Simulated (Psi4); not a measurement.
# LiF (SMILES [Li][F]) at wB97M-V/cc-pVTZ

Aim: the energy change on altering one bond length of LiF at wB97M-V/cc-pVTZ, from 2 runs. 

The results are computed with Psi4 1.11.

1 further run of the same task is left out (it didn't finish).

**Experimental background.**

These values describe the gas-phase molecule, not the rock-salt crystal, and are taken from reference works.

Molecular spectroscopy gives a harmonic wavenumber ωe of 910.3 cm⁻¹ and a rotational constant Be of 1.345 cm⁻¹ for the X ¹Σ⁺ ground state [9]. Both fit the common isotopologue ⁷Li¹⁹F; with ⁶Li the first would be about 6% higher and the second about 12% higher. The counterpart of ωe is a computed harmonic wavenumber, not an anharmonic fundamental.

For the structure, one compilation gives an equilibrium distance of 1.56 Å [7] and another a bond length of 1.564 Å [8]. The second figure also follows from Be with the masses of ⁷Li and ¹⁹F.

The electric dipole moment is given as 6.3 D [2], 6.33 D [3] and 21.11 × 10⁻³⁰ C m [1]. The last two are the same value in different units, to within rounding.

In thermochemistry, the bond energy is put at 135.8 kcal/mol [4], 138 kcal/mol [6] and 573 kJ/mol [5], the last falling between the other two. These energies refer to separation into neutral atoms, although the molecule is strongly ionic near its equilibrium distance. Their spread of about 2 kcal/mol makes them a coarse test of a calculation.

For the gas-phase reaction Li + HF → LiF + H, the energy change is −0.95 kcal/mol with zero-point energy included and +3.50 kcal/mol without it [10]. The sign changes because the stiff vibration of HF holds much more zero-point energy than that of LiF. A difference of bare electronic energies therefore belongs beside the positive value.

Sources

[1] a printed reference work, on ionic bonding in gas-phase alkali halide molecules
[2] a printed reference work, on supercell quantum mechanical methods for crystal defects
[3] a printed reference work, on bond lengths and dipole moments of small molecules
[4] a printed reference work, on bonding in heteronuclear diatomic molecules
[5] a printed reference work, on melting points, boiling points and bond dissociation energies
[6] a printed reference work, on polar covalence and bond energies of gaseous halides
[7] a printed reference work, on thermodynamic properties and molecular dipole moments tables
[8] a printed reference work, on calculated and experimental geometries of small molecules
[9] a printed reference work, on spectroscopic constants of diatomic molecules
[10] a printed reference work, on ab initio potential surface of lithium-hydrogen fluoride reaction

This is context; the session makes no direct comparison.

## Step 1: The molecule

LiF: 2 atoms, total charge 0, spin state singlet. SMILES: `[Li][F]`. The coordinates come from a PBE0-D4/def2-TZVP relaxation.

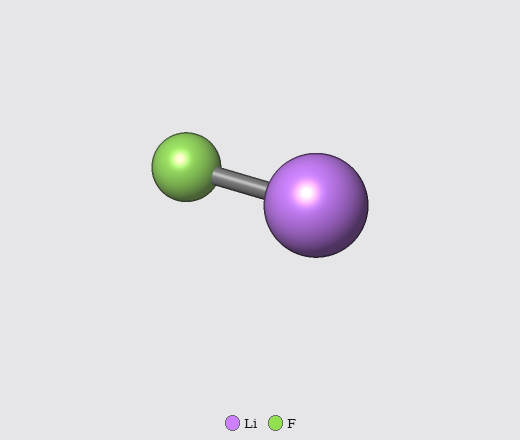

The structure, seen from a chosen angle (lithium purple, fluorine green).

## Step 2: A single-point energy at wB97M-V/cc-pVTZ

fli.xyz reads:

```xyz
2
FLi
Li    -0.664430     0.218370    -0.344950
F      0.664430    -0.218370     0.344950
```

job.py reads:

```python
import psi4

psi4.set_memory(2200000000)
psi4.set_num_threads(1)
psi4.set_output_file('run.log', False)

with open('fli.xyz') as f:
    atoms = ''.join(f.readlines()[2:])
mol = psi4.geometry('0 1\n' + atoms + 'symmetry c1\nno_reorient\nno_com')

options = {'basis': 'cc-pVTZ', 'puream': True, 'e_convergence': 1e-09, 'd_convergence': 1e-08, 'scf_type': 'pk', 'dft_radial_points': 99, 'dft_spherical_points': 590}
psi4.set_options(options)

E, wfn = psi4.energy('wb97m-v', return_wfn=True)
print(f'total energy {E:.8f} hartree = {E * 27.211386:.5f} eV')
```

The run is started by

```bash
$ python job.py
```

run.log:

```text
[...]
  Running in c1 symmetry.
[...]
  Nuclear repulsion =    9.160769998843989
[...]
  Multiplicity = 1
[...]
  Nalpha       = 6
  Nbeta        = 6
[...]
    Number of basis functions: 60
[...]
   @RKS iter   1:  -107.28247315323087   -4.84895e-01   1.07387e-02 ADIIS/DIIS
[...]
   @RKS iter  10:  -107.42944346143041   -6.83542e-12   3.49257e-09 DIIS
[...]
    Orbital Energies [Eh]
    ---------------------
    Doubly Occupied:
       1A    -24.738654     2A     -2.111589     3A     -1.130898
       4A     -0.402828     5A     -0.387463     6A     -0.387463
[...]
  @RKS Final Energy:  -107.42944346143041
   => Energetics <=
    Nuclear Repulsion Energy =              9.1607699988439890
    One-Electron Energy =                -169.2316616926613335
    Two-Electron Energy =                  61.6058842786246927
    DFT Exchange-Correlation Energy =      -9.0165554954437699
    Empirical Dispersion Energy =           0.0000000000000000
    VV10 Nonlocal Energy =                  0.0521194492060100
    Total Energy =                       -107.4294434614304095
[...]
 Multipole Moments:
 ------------------------------------------------------------------------------------
     Multipole            Electronic (a.u.)      Nuclear  (a.u.)        Total (a.u.)
 ------------------------------------------------------------------------------------
 L = 1.  Multiply by 2.5417464519 to convert [e a0] to [Debye]
 Dipole X            :         -9.5854235            7.5335444           -2.0518791
 Dipole Y            :          3.1503227           -2.4759570            0.6743658
 Dipole Z            :         -4.9764337            3.9111662           -1.0652675
 Magnitude           :                                                    2.4082716
[...]
```

Standard output:

```text
total energy -107.42944346 hartree = -2923.30405 eV
```

Run time: 29 s. Hardware: 1 thread of Intel Xeon at 2.50GHz (Skylake/Cascade Lake), shared host; peak memory 0.81 GiB.

## Step 3: The distorted shape, same level

fli.inp reads:

```
memory 2200 MB

molecule geom {
  0 1
  Li
  F 1 r2

  r2 = 1.7936
  units angstrom
  symmetry c1
  no_reorient
  no_com
}

set basis cc-pVTZ
set puream true
set e_convergence 1e-09
set d_convergence 1e-08
set scf_type pk
set dft_radial_points 99
set dft_spherical_points 590

energy('wb97m-v')
print_variables()
```

The run is started by

```bash
$ psi4 -n 1 fli.inp fli.out
```

fli.out:

```text
[...]
  Running in c1 symmetry.
[...]
  Nuclear repulsion =    7.965981650362400
[...]
  Multiplicity = 1
[...]
  Nalpha       = 6
  Nbeta        = 6
[...]
    Number of basis functions: 60
[...]
   @RKS iter   1:  -107.27589604228807   -4.95295e-01   1.04431e-02 ADIIS/DIIS
[...]
   @RKS iter  10:  -107.42005055549546   -2.16005e-12   3.12573e-09 DIIS
[...]
    Orbital Energies [Eh]
    ---------------------
    Doubly Occupied:
       1A    -24.723962     2A     -2.142262     3A     -1.106486
       4A     -0.381044     5A     -0.363611     6A     -0.363611
[...]
  @RKS Final Energy:  -107.42005055549546
   => Energetics <=
    Nuclear Repulsion Energy =              7.9659816503623997
    One-Electron Energy =                -166.9946805615688845
    Two-Electron Energy =                  60.5471566394096854
    DFT Exchange-Correlation Energy =      -8.9907183272930027
    Empirical Dispersion Energy =           0.0000000000000000
    VV10 Nonlocal Energy =                  0.0522100435943298
    Total Energy =                       -107.4200505554954646
[...]
 Multipole Moments:
 ------------------------------------------------------------------------------------
     Multipole            Electronic (a.u.)      Nuclear  (a.u.)        Total (a.u.)
 ------------------------------------------------------------------------------------
 L = 1.  Multiply by 2.5417464519 to convert [e a0] to [Debye]
 Dipole X            :          0.0000000            0.0000000            0.0000000
 Dipole Y            :          0.0000000            0.0000000            0.0000000
 Dipole Z            :         -3.5734322            0.8011289           -2.7723032
 Magnitude           :                                                    2.7723032
[...]
```

It took 32 s on 1 thread of Intel Xeon at 2.50GHz (Skylake/Cascade Lake), shared host; peak memory 0.8 GiB.

## Step 4: What came out

Level: wB97M-V/cc-pVTZ.

| quantity | value |
| --- | --- |
| first shape: total energy | -107.42944 Eh |
| first shape: dipole moment | 6.12 D |
| first shape: HOMO energy | -10.54 eV |
| first shape: LUMO energy | -0.68 eV |
| first shape: HOMO–LUMO gap | 9.87 eV |
| distorted shape: total energy | -107.42005 Eh |
| distorted shape: dipole moment | 7.05 D |
| distorted shape: HOMO energy | -9.89 eV |
| distorted shape: LUMO energy | -0.86 eV |
| distorted shape: HOMO–LUMO gap | 9.04 eV |
| energy change with the Li1–F2 bond stretched from 1.560 to 1.794 Å | 0.256 eV |

With the Li1–F2 bond stretched from 1.560 to 1.794 Å the energy rises by 0.26 eV (24.7 kJ/mol). The first shape isn't relaxed at this level, so the change isn't measured from a minimum.
